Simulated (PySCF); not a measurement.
# A workflow on SOF2 (thionyl fluoride)

Aim: a series of 19 runs (PBE0-D4/def2-TZVP, MP2/def2-TZVPP, RI-MP2/def2-QZVPP, PBE-D4/def2-TZVPP, r2SCAN-D4/def2-TZVPP, B3LYP-D4/def2-TZVPP, PBE0-D4/def2-TZVPP, wB97M-V/def2-TZVPP, and more) of F2OS. Input form: a Python script.

The results are computed with PySCF 2.14.0.

1 further run of the same task is left out (for a faulty analytic Hessian).

**What is known from experiment.**

Rotational spectroscopy of the gas gives, in the A-reduction, $A = 8614.8$ MHz, $B = 8356.95$ MHz and $C = 4952.94$ MHz, as compiled in a reference work [4]. These constants include vibrational averaging, which usually leaves them a few tenths of a percent below those of the static equilibrium structure. That difference far exceeds the last digits quoted, so a calculation without vibrational corrections should not be judged by them.

The molecule is pyramidal, with sulfur at the apex. Compiled bond lengths are $141.2$ pm for S–O [1] and $1.585 \pm 0.005$ Å for S–F [2]. The F–S–O angle is $106.8^\circ$ [1] and the F–S–F angle $92.8 \pm 1^\circ$ [2]. A rigid molecule built from these four values, with the most abundant isotopes, reproduces the three rotational constants to roughly $0.1\,\%$. This shows that the figures are mutually consistent, but not that they are independent.

The total dipole moment is $1.63$ D, also a compiled value [3]. By symmetry it lies in the mirror plane that contains the S–O bond.

The F 1s binding energy depends most on an outside calibration. Gas-phase photoelectron spectroscopy with Mg K$\alpha$ radiation puts it at $693.6$ eV, on a scale where F 1s of CHF$_3$ lies at $694.4$ eV [5]. Any revision of that reference moves the value equally. A Hartree–Fock orbital energy omits the relaxation around the core hole and so overestimates the binding energy.

Sources

[1] a printed reference work, on bond angles and electron pair repulsion in molecules
[2] a printed reference work, on bond lengths and angles of inorganic molecules
[3] a printed reference work, on dielectric and dipole properties of inorganic substances
[4] a printed reference work, on rotational and centrifugal distortion constants of asymmetric rotors
[5] a printed reference work, on fluorine core-level binding energies from photoelectron spectroscopy

This is context; the session makes no direct comparison.

### Step 1. The molecule

The species is SOF2 (4 atoms), meant as a singlet with charge 0. SMILES: `O=S(F)F`. All atoms were displaced at random from a relaxed shape. The run starts from this shape.

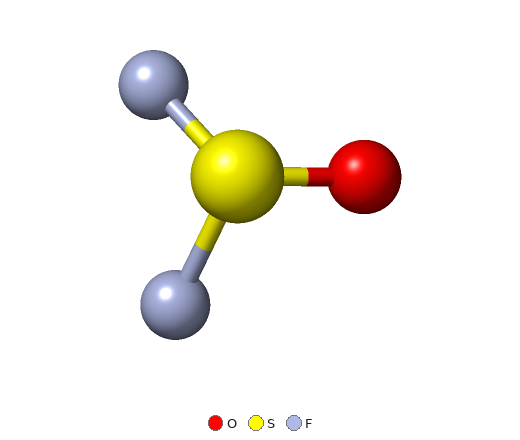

The structure, seen from a chosen angle (oxygen red, sulfur yellow, fluorine light blue).

### Step 2. A geometry optimisation at PBE0-D4/def2-TZVP (density fitting with def2-universal-jkfit) (run 1)

Input file geometry.xyz:

```xyz
4
F2OS
O      0.884632     0.022323    -1.070668
S     -0.125732    -0.483183    -0.190361
F     -1.123044     0.824036    -0.010369
F      0.368478    -0.427549     1.268399
```

Input file run.py:

```python
from pyscf import gto, dft
from pyscf.geomopt.geometric_solver import kernel as optimise

mol = gto.Mole()
mol.atom = 'geometry.xyz'
mol.basis = 'def2-tzvp'
mol.verbose = 3
mol.max_memory = 1860
mol.build()

calc0 = dft.RKS(mol)
calc0.xc = 'pbe0'
calc0 = calc0.density_fit(auxbasis='def2-universal-jkfit')
calc0.conv_tol = 1e-09
calc0.disp = 'd4'
calc0.max_cycle = 100
calc0.grids.level = 4
converged, mol_eq = optimise(calc0, maxsteps=100)
print('converged:', converged)
print(mol_eq.tostring())

calc0.reset(mol_eq)
mol = mol_eq
calc0.kernel()
e_final = calc0.e_tot
print('Final energy', e_final)
```

Launch:

```bash
OMP_NUM_THREADS=1 python run.py
```

Standard output:

```text
maxiter                   100
----------------------------------------------------------
Custom engine selected.
Bonds will be generated from interatomic distances less than 1.20 times sum of covalent radii
12 internal coordinates being used (instead of 12 Cartesians)
Internal coordinate system (atoms numbered from 1):
Distance 1-2
Distance 2-3
Distance 2-4
Angle 1-2-3
Angle 1-2-4
Angle 3-2-4
Translation-X 1-4
Translation-Y 1-4
Translation-Z 1-4
Rotation-A 1-4
Rotation-B 1-4
Rotation-C 1-4
> ===== Optimization Info: ====
> Job type: Energy minimization
> Maximum number of optimization cycles: 100
> Initial / maximum trust radius (Angstrom): 0.100 / 0.300
> Convergence Criteria:
> Will converge when all 5 criteria are reached:
>  |Delta-E| < 1.00e-06
>  RMS-Grad  < 3.00e-04
>  Max-Grad  < 4.50e-04
>  RMS-Disp  < 1.20e-03
>  Max-Disp  < 1.80e-03
> === End Optimization Info ===

Geometry optimization cycle 1
Cartesian coordinates (Angstrom)
 Atom        New coordinates             dX        dY        dZ
   O   0.884632   0.022323  -1.070668    0.000000  0.000000  0.000000
   S  -0.125732  -0.483183  -0.190361    0.000000  0.000000  0.000000
   F  -1.123044   0.824036  -0.010369    0.000000  0.000000  0.000000
   F   0.368478  -0.427549   1.268399    0.000000  0.000000  0.000000

WARN: Mole.unit (angstrom) is changed to Bohr

converged SCF energy = -672.825470985535
--------------- DFRKS_Scanner gradients ---------------
         x                y                z
0 O     0.0061633031     0.0117328892    -0.0164648125
1 S     0.0178246172    -0.0311798665     0.0387962706
2 F    -0.0121195744     0.0233482401    -0.0018664323
3 F    -0.0118717196    -0.0039374274    -0.0205154597
----------------------------------------------
cycle 1: E = -672.825470986  dE = -672.825  norm(grad) = 0.0671909
Step    0 : Gradient = 3.360e-02/5.287e-02 (rms/max) Energy = -672.8254709855
Hessian Eigenvalues: 5.00000e-02 5.00000e-02 5.00000e-02 ... 4.20429e-01 6.45021e-01 1.04327e+00

Geometry optimization cycle 2
Cartesian coordinates (Angstrom)
 Atom        New coordinates             dX        dY        dZ
   O   0.912349  -0.002760  -1.044046    0.027717 -0.025083  0.026622
   S  -0.152821  -0.458571  -0.218201   -0.027089  0.024612 -0.027840
   F  -1.136567   0.809736   0.014320   -0.013523 -0.014300  0.024689
   F   0.381516  -0.411247   1.247062    0.013038  0.016302 -0.021337
converged SCF energy = -672.828754727207
--------------- DFRKS_Scanner gradients ---------------
         x                y                z
0 O     0.0049888850     0.0013439354    -0.0024672790
1 S     0.0084258833    -0.0128370279     0.0129728625
2 F    -0.0091984321     0.0113134009     0.0027258917
3 F    -0.0042419280     0.0001873085    -0.0132990333
----------------------------------------------
cycle 2: E = -672.828754727  dE = -0.00328374  norm(grad) = 0.0291855
Step    1 : Displace = 3.907e-02/4.604e-02 (rms/max) Trust = 1.000e-01 (=) Grad = 1.459e-02/2.010e-02 (rms/max) E (change) = -672.8287547272 (-3.284e-03) Quality = 1.230
Hessian Eigenvalues: 4.99968e-02 5.00000e-02 5.00000e-02 ... 3.68208e-01 5.93721e-01 1.02822e+00

Geometry optimization cycle 3
Cartesian coordinates (Angstrom)
 Atom        New coordinates             dX        dY        dZ
   O   0.905028   0.000388  -1.044574   -0.007321  0.003148 -0.000528
   S  -0.159482  -0.447550  -0.223029   -0.006661  0.011022 -0.004828
   F  -1.122888   0.797373   0.011663    0.013680 -0.012363 -0.002658
   F   0.383242  -0.413171   1.259177    0.001726 -0.001924  0.012115
converged SCF energy = -672.829558048308
--------------- DFRKS_Scanner gradients ---------------
         x                y                z
0 O    -0.0011825962    -0.0019996475     0.0018514216
1 S     0.0041168547     0.0015676378     0.0020674346
2 F    -0.0016499883     0.0004977419     0.0007437046
3 F    -0.0013181488    -0.0000546389    -0.0047171726
----------------------------------------------
cycle 3: E = -672.829558048  dE = -0.000803321  norm(grad) = 0.0077473
Step    2 : Displace = 1.364e-02/1.878e-02 (rms/max) Trust = 1.414e-01 (+) Grad = 3.874e-03/4.898e-03 (rms/max) E (change) = -672.8295580483 (-8.033e-04) Quality = 1.160
Hessian Eigenvalues: 4.99721e-02 5.00000e-02 5.00000e-02 ... 3.22774e-01 5.64653e-01 1.05781e+00

Geometry optimization cycle 4
Cartesian coordinates (Angstrom)
 Atom        New coordinates             dX        dY        dZ
   O   0.899574   0.006500  -1.045818   -0.005454  0.006112 -0.001244
   S  -0.160933  -0.451011  -0.223001   -0.001451 -0.003462  0.000029
   F  -1.114772   0.795015   0.009724    0.008116 -0.002358 -0.001939
   F   0.383776  -0.413931   1.265322    0.000534 -0.000760  0.006145
converged SCF energy = -672.829617132746
--------------- DFRKS_Scanner gradients ---------------
         x                y                z
0 O    -0.0009920230    -0.0000265431     0.0013625732
1 S     0.0003316408     0.0000229205     0.0000757497
2 F     0.0009927580    -0.0005171161     0.0000391873
3 F    -0.0003595262     0.0005370840    -0.0015360828
----------------------------------------------
cycle 4: E = -672.829617133  dE = -5.90844e-05  norm(grad) = 0.00264376
Step    3 : Displace = 6.890e-03/8.964e-03 (rms/max) Trust = 2.000e-01 (+) Grad = 1.322e-03/1.686e-03 (rms/max) E (change) = -672.8296171327 (-5.908e-05) Quality = 0.960
Hessian Eigenvalues: 4.97191e-02 4.99999e-02 5.00000e-02 ... 4.00754e-01 5.10046e-01 1.01061e+00

Geometry optimization cycle 5
Cartesian coordinates (Angstrom)
 Atom        New coordinates             dX        dY        dZ
   O   0.899367   0.006838  -1.049332   -0.000206  0.000337 -0.003514
   S  -0.159118  -0.448555  -0.221062    0.001815  0.002457  0.001939
   F  -1.116591   0.795390   0.009463   -0.001819  0.000375 -0.000261
   F   0.385500  -0.417873   1.270231    0.001724 -0.003942  0.004909
converged SCF energy = -672.829624371552
--------------- DFRKS_Scanner gradients ---------------
         x                y                z
0 O    -0.0001353435    -0.0002120429    -0.0005005049
1 S     0.0001386036     0.0013291357     0.0008039862
2 F     0.0001409864    -0.0006164848    -0.0004470973
3 F    -0.0001756964    -0.0004893747     0.0000853838
----------------------------------------------
cycle 5: E = -672.829624372  dE = -7.23881e-06  norm(grad) = 0.00190354
Step    4 : Displace = 4.035e-03/5.540e-03 (rms/max) Trust = 2.828e-01 (+) Grad = 9.518e-04/1.560e-03 (rms/max) E (change) = -672.8296243716 (-7.239e-06) Quality = 0.476
Hessian Eigenvalues: 4.90475e-02 4.99998e-02 5.00000e-02 ... 4.34271e-01 5.71991e-01 9.99202e-01

Geometry optimization cycle 6
Cartesian coordinates (Angstrom)
 Atom        New coordinates             dX        dY        dZ
   O   0.899889   0.006972  -1.047981    0.000522  0.000135  0.001351
   S  -0.159454  -0.449905  -0.221627   -0.000336 -0.001350 -0.000566
   F  -1.116396   0.795277   0.011656    0.000195 -0.000113  0.002193
   F   0.385984  -0.416903   1.268910    0.000483  0.000969 -0.001321
converged SCF energy = -672.829628940095
--------------- DFRKS_Scanner gradients ---------------
         x                y                z
0 O     0.0000526706     0.0000319626    -0.0001142987
1 S    -0.0000485077     0.0000968932     0.0003224960
2 F     0.0000805117    -0.0000924515    -0.0000859184
3 F    -0.0001158399    -0.0000213775    -0.0001796794
----------------------------------------------
cycle 6: E = -672.82962894  dE = -4.56854e-06  norm(grad) = 0.000448527
Step    5 : Displace = 1.607e-03/2.004e-03 (rms/max) Trust = 2.828e-01 (=) Grad = 2.243e-04/3.402e-04 (rms/max) E (change) = -672.8296289401 (-4.569e-06) Quality = 1.044
Hessian Eigenvalues: 4.74451e-02 4.99998e-02 5.00000e-02 ... 4.07340e-01 5.76092e-01 9.95458e-01

Geometry optimization cycle 7
Cartesian coordinates (Angstrom)
 Atom        New coordinates             dX        dY        dZ
   O   0.899871   0.007376  -1.047580   -0.000018  0.000404  0.000401
   S  -0.159197  -0.450092  -0.221265    0.000257 -0.000187  0.000363
   F  -1.116326   0.794924   0.013437    0.000069 -0.000352  0.001781
   F   0.387218  -0.417511   1.269219    0.001234 -0.000608  0.000310
converged SCF energy = -672.829629085046
--------------- DFRKS_Scanner gradients ---------------
         x                y                z
0 O     0.0000584949     0.0000220390    -0.0000419342
1 S    -0.0000715548    -0.0000284619     0.0000748728
2 F     0.0000179014    -0.0000018854    -0.0000361335
3 F    -0.0000370053     0.0000248929    -0.0000529906
----------------------------------------------
cycle 7: E = -672.829629085  dE = -1.44951e-07  norm(grad) = 0.000153716
Step    6 : Displace = 2.112e-04/2.658e-04 (rms/max) Trust = 3.000e-01 (+) Grad = 7.686e-05/1.074e-04 (rms/max) E (change) = -672.8296290850 (-1.450e-07) Quality = 0.618
Hessian Eigenvalues: 4.74451e-02 4.99998e-02 5.00000e-02 ... 4.07340e-01 5.76092e-01 9.95458e-01
Converged! =D

converged: True
O           0.89987088        0.00737643       -1.04757978
S          -0.15919656       -0.45009202       -0.22126451
F          -1.11632646        0.79492441        0.01343696
F           0.38721798       -0.41751128        1.26921934
converged SCF energy = -672.829629085162
Final energy -672.8296290851623
```

Run time: 3 min. Hardware: 1 thread of Arm Neoverse V1, shared host; peak memory 1.2 GiB.

Step by step:

```tsv
step	energy from the first frame kept (eV)	largest force (eV/Å)
0	0.0000	2.7186
1	-0.0894	1.0337
2	-0.1112	0.2519
3	-0.1128	0.0867
4	-0.1130	0.0802
5	-0.1131	0.0175
6	-0.1131	0.0055
```

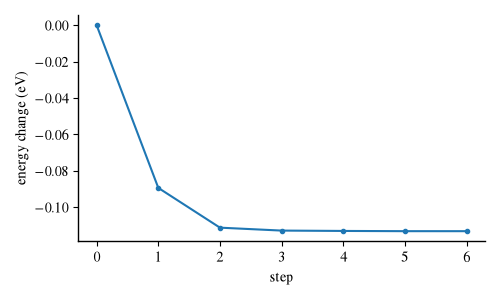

Energy along the run.

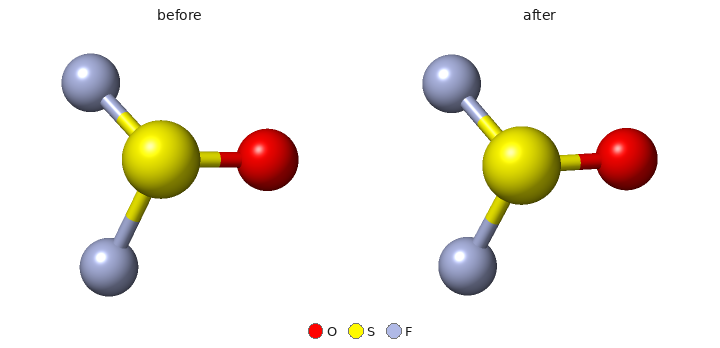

Before and after, at one scale.

After the run. Bond lengths: O1–S2 1.419 Å, S2–F3 1.588 Å, S2–F4 1.588 Å. Angles: O1–S2–F3 106.4°, O1–S2–F4 106.4°, F3–S2–F4 93.0°.

### Step 3. A single-point energy at MP2/def2-TZVPP (run 3)

Input file job.py:

```python
from pyscf import gto, mp

mol = gto.Mole()
mol.atom = [
    ('O', (0.899871, 0.007376, -1.047580)),
    ('S', (-0.159197, -0.450092, -0.221265)),
    ('F', (-1.116326, 0.794924, 0.013437)),
    ('F', (0.387218, -0.417511, 1.269219)),
]
mol.max_memory = 1860
mol.basis = 'def2-tzvpp'
mol.verbose = 3
mol.build()

mf = mol.RHF()
mf.conv_tol = 1e-10
mf.kernel()
if not mf.converged:
    mf = mf.newton().run(mf.mo_coeff, mf.mo_occ)

pt = mp.MP2(mf, frozen=8).run()
etot = pt.e_tot
print('E(%s) = %.9f' % ('MP2', etot))
```

Launch:

```bash
OMP_NUM_THREADS=1 python job.py
```

Standard output:

```text
converged SCF energy = -671.376375718178
E(RMP2) = -672.297929098396  E_corr = -0.921553380217588
E(SCS-RMP2) = -672.269656428809  E_corr = -0.89328071063068
E(MP2) = -672.297929098
```

Run time: 7.5 s. Hardware: 1 thread of Arm Neoverse V1, shared host; peak memory 0.55 GiB.

Runs 4 to 18 aren't shown in full; the table further down has their settings and results.

### Step 4. The doublet cation: a single-point energy at U-wB97M-V/def2-TZVPP (density fitting with def2-universal-jkfit) (run 19)

Input file run.py:

```python
from pyscf import gto, dft

system = gto.Mole()
system.atom = '''
O        0.899871       0.007376      -1.047580
S       -0.159197      -0.450092      -0.221265
F       -1.116326       0.794924       0.013437
F        0.387218      -0.417511       1.269219
'''
system.verbose = 3
system.max_memory = 1860
system.basis = 'def2-tzvpp'
system.spin = 1
system.charge = 1
system.build()

mf = dft.UKS(system)
mf.xc = 'wb97m-v'
mf = mf.density_fit(auxbasis='def2-universal-jkfit')
mf.nlcgrids.level = 1
mf.grids.level = 4
mf.conv_tol = 1e-10
mf.kernel()
if not mf.converged:
    mf = mf.newton().run(mf.mo_coeff, mf.mo_occ)

e_tot = mf.e_tot
print('E(%s) = %.9f' % ('WB97M-V', e_tot))
```

Launch:

```bash
OMP_NUM_THREADS=1 python run.py
```

Standard output:

```text
converged SCF energy = -672.693853945954  <S^2> = 0.76043834  2S+1 = 2.0104112
E(WB97M-V) = -672.693853946
```

Wall time 2.3 min (1 thread of Arm Neoverse V1, shared host); peak memory 0.61 GiB.

### Step 5. The doublet cation: the energy at UB3LYP/6-31G(d) (spherical functions) (run 20)

Input file job.py:

```python
from pyscf import gto, dft

mol = gto.M(
    atom='''
O      0.899871     0.007376    -1.047580
S     -0.159197    -0.450092    -0.221265
F     -1.116326     0.794924     0.013437
F      0.387218    -0.417511     1.269219
''',
    max_memory=1860,
    charge=1,
    basis='6-31g*',
    spin=1,
    verbose=3,
)

mf = dft.UKS(mol, xc='b3lyp')
mf.conv_tol = 1e-10
mf.grids.level = 5
mf.kernel()
if not mf.converged:
    mf = mf.newton().run(mf.mo_coeff, mf.mo_occ)

energy = mf.e_tot
print(f'total energy: {energy:.8f} hartree')
```

Launch:

```bash
OMP_NUM_THREADS=1 python job.py
```

Standard output:

```text
WARN: HOMO -0.346032138619714 >= LUMO -0.346032138619713

converged SCF energy = -672.587873433892  <S^2> = 0.75912573  2S+1 = 2.009105
total energy: -672.58787343 hartree
```

Run time: 19 s. Hardware: 1 thread of Arm Neoverse V1, shared host; peak memory 0.33 GiB.

### Step 6. The series

```tsv
run	level	task	integral approximation	partner	energy (Eh)	dipole moment (D) of the reference	HOMO energy (eV)	LUMO energy (eV)	wall time
1	PBE0-D4/def2-TZVP (density fitting with def2-universal-jkfit)	optimise	def2-universal-jkfit	base	-672.829629	1.65	-9.65	-1.14	3 min
3	MP2/def2-TZVPP	energy	none	base	-672.297929	2.09	-13.55	2.89	7.5 s
4	RI-MP2/def2-QZVPP (density fitting with def2-universal-jkfit)	energy	def2-universal-jkfit	base	-672.413780	2.06	-13.59	2.66	5.7 s
5	PBE-D4/def2-TZVPP	energy	none	base	-672.817800	1.49	-8.08	-2.14	38 s
6	r2SCAN-D4/def2-TZVPP	energy	none	base	-673.096747	1.54	-8.42	-1.97	66 s
7	B3LYP-D4/def2-TZVPP	energy	none	base	-673.249790	1.69	-9.44	-1.44	28 s
8	PBE0-D4/def2-TZVPP	energy	none	base	-672.829903	1.65	-9.66	-1.14	26 s
9	wB97M-V/def2-TZVPP	energy	none	base	-673.152255	1.74	-12.00	1.17	2.3 min
10	B2PLYP/def2-TZVPP	energy	none	base	-672.958521	1.88	-11.14	0.31	38 s
11	SVWN5/def2-TZVPP	energy	none	base	-670.112284	1.52	-8.31	-2.43	17 s
12	M06-2X/def2-TZVPP	energy	none	base	-673.111658	1.81	-11.18	-0.13	85 s
13	B3LYP/6-31G* (spherical functions)	energy	none	base	-673.035193	1.73	-9.02	-0.94	9 s
14	HF/STO-3G	energy	none	base	-662.839833	2.37	-7.81	9.02	0.79 s
15	UMP2/def2-TZVPP	energy	none	cation	-671.816634	–	-23.35	-9.43	19 s
16	UPBE-D4/def2-TZVPP	energy	none	cation	-672.371490	–	-17.53	-16.18	69 s
17	UB3LYP-D4/def2-TZVPP	energy	none	cation	-672.791482	–	-19.05	-15.47	71 s
18	UPBE0-D4/def2-TZVPP	energy	none	cation	-672.374318	–	-19.34	-15.10	65 s
19	U-wB97M-V/def2-TZVPP (density fitting with def2-universal-jkfit)	energy	def2-universal-jkfit	cation	-672.693854	–	-21.45	-12.94	2.3 min
20	UB3LYP/6-31G* (spherical functions)	energy	none	cation	-672.587873	–	-18.84	-15.32	19 s
```

### Step 7. Summary of results

```
                                                               quantity          value
                                   doublet cation, run 20: total energy  -672.58787 Eh
             doublet cation, run 20: HOMO energy (highest over α and β)      -18.84 eV
              doublet cation, run 20: LUMO energy (lowest over α and β)      -15.32 eV
                                           doublet cation, run 20: ⟨S²⟩          0.759
     vertical ionisation energy (to the doublet cation), MP2/def2-TZVPP      13.097 eV
  vertical ionisation energy (to the doublet cation), PBE-D4/def2-TZVPP      12.145 eV
vertical ionisation energy (to the doublet cation), B3LYP-D4/def2-TZVPP      12.471 eV
 vertical ionisation energy (to the doublet cation), PBE0-D4/def2-TZVPP      12.397 eV
       vertical ionisation energy (to the doublet cation), B3LYP/6-31G*      12.172 eV
```

In words: At MP2/def2-TZVPP: the vertical ionisation energy comes to 13.10 eV (302 kcal/mol). At PBE-D4/def2-TZVPP: the vertical ionisation energy comes to 12.14 eV (1172 kJ/mol). The negative HOMO energy of the first species, 8.08 eV, lies 4.07 eV below that difference. At B3LYP-D4/def2-TZVPP: the vertical ionisation energy comes to 12.47 eV (1203 kJ/mol). The negative HOMO energy of the first species, 9.44 eV, lies 3.03 eV below that difference. At PBE0-D4/def2-TZVPP: removing an electron at fixed nuclei costs 12.40 eV (1196 kJ/mol). Totals of different functionals can't be ranked against each other. In run 14 the basis is minimal, so the values are rough. All runs together took 17 min, the longest 3 min.
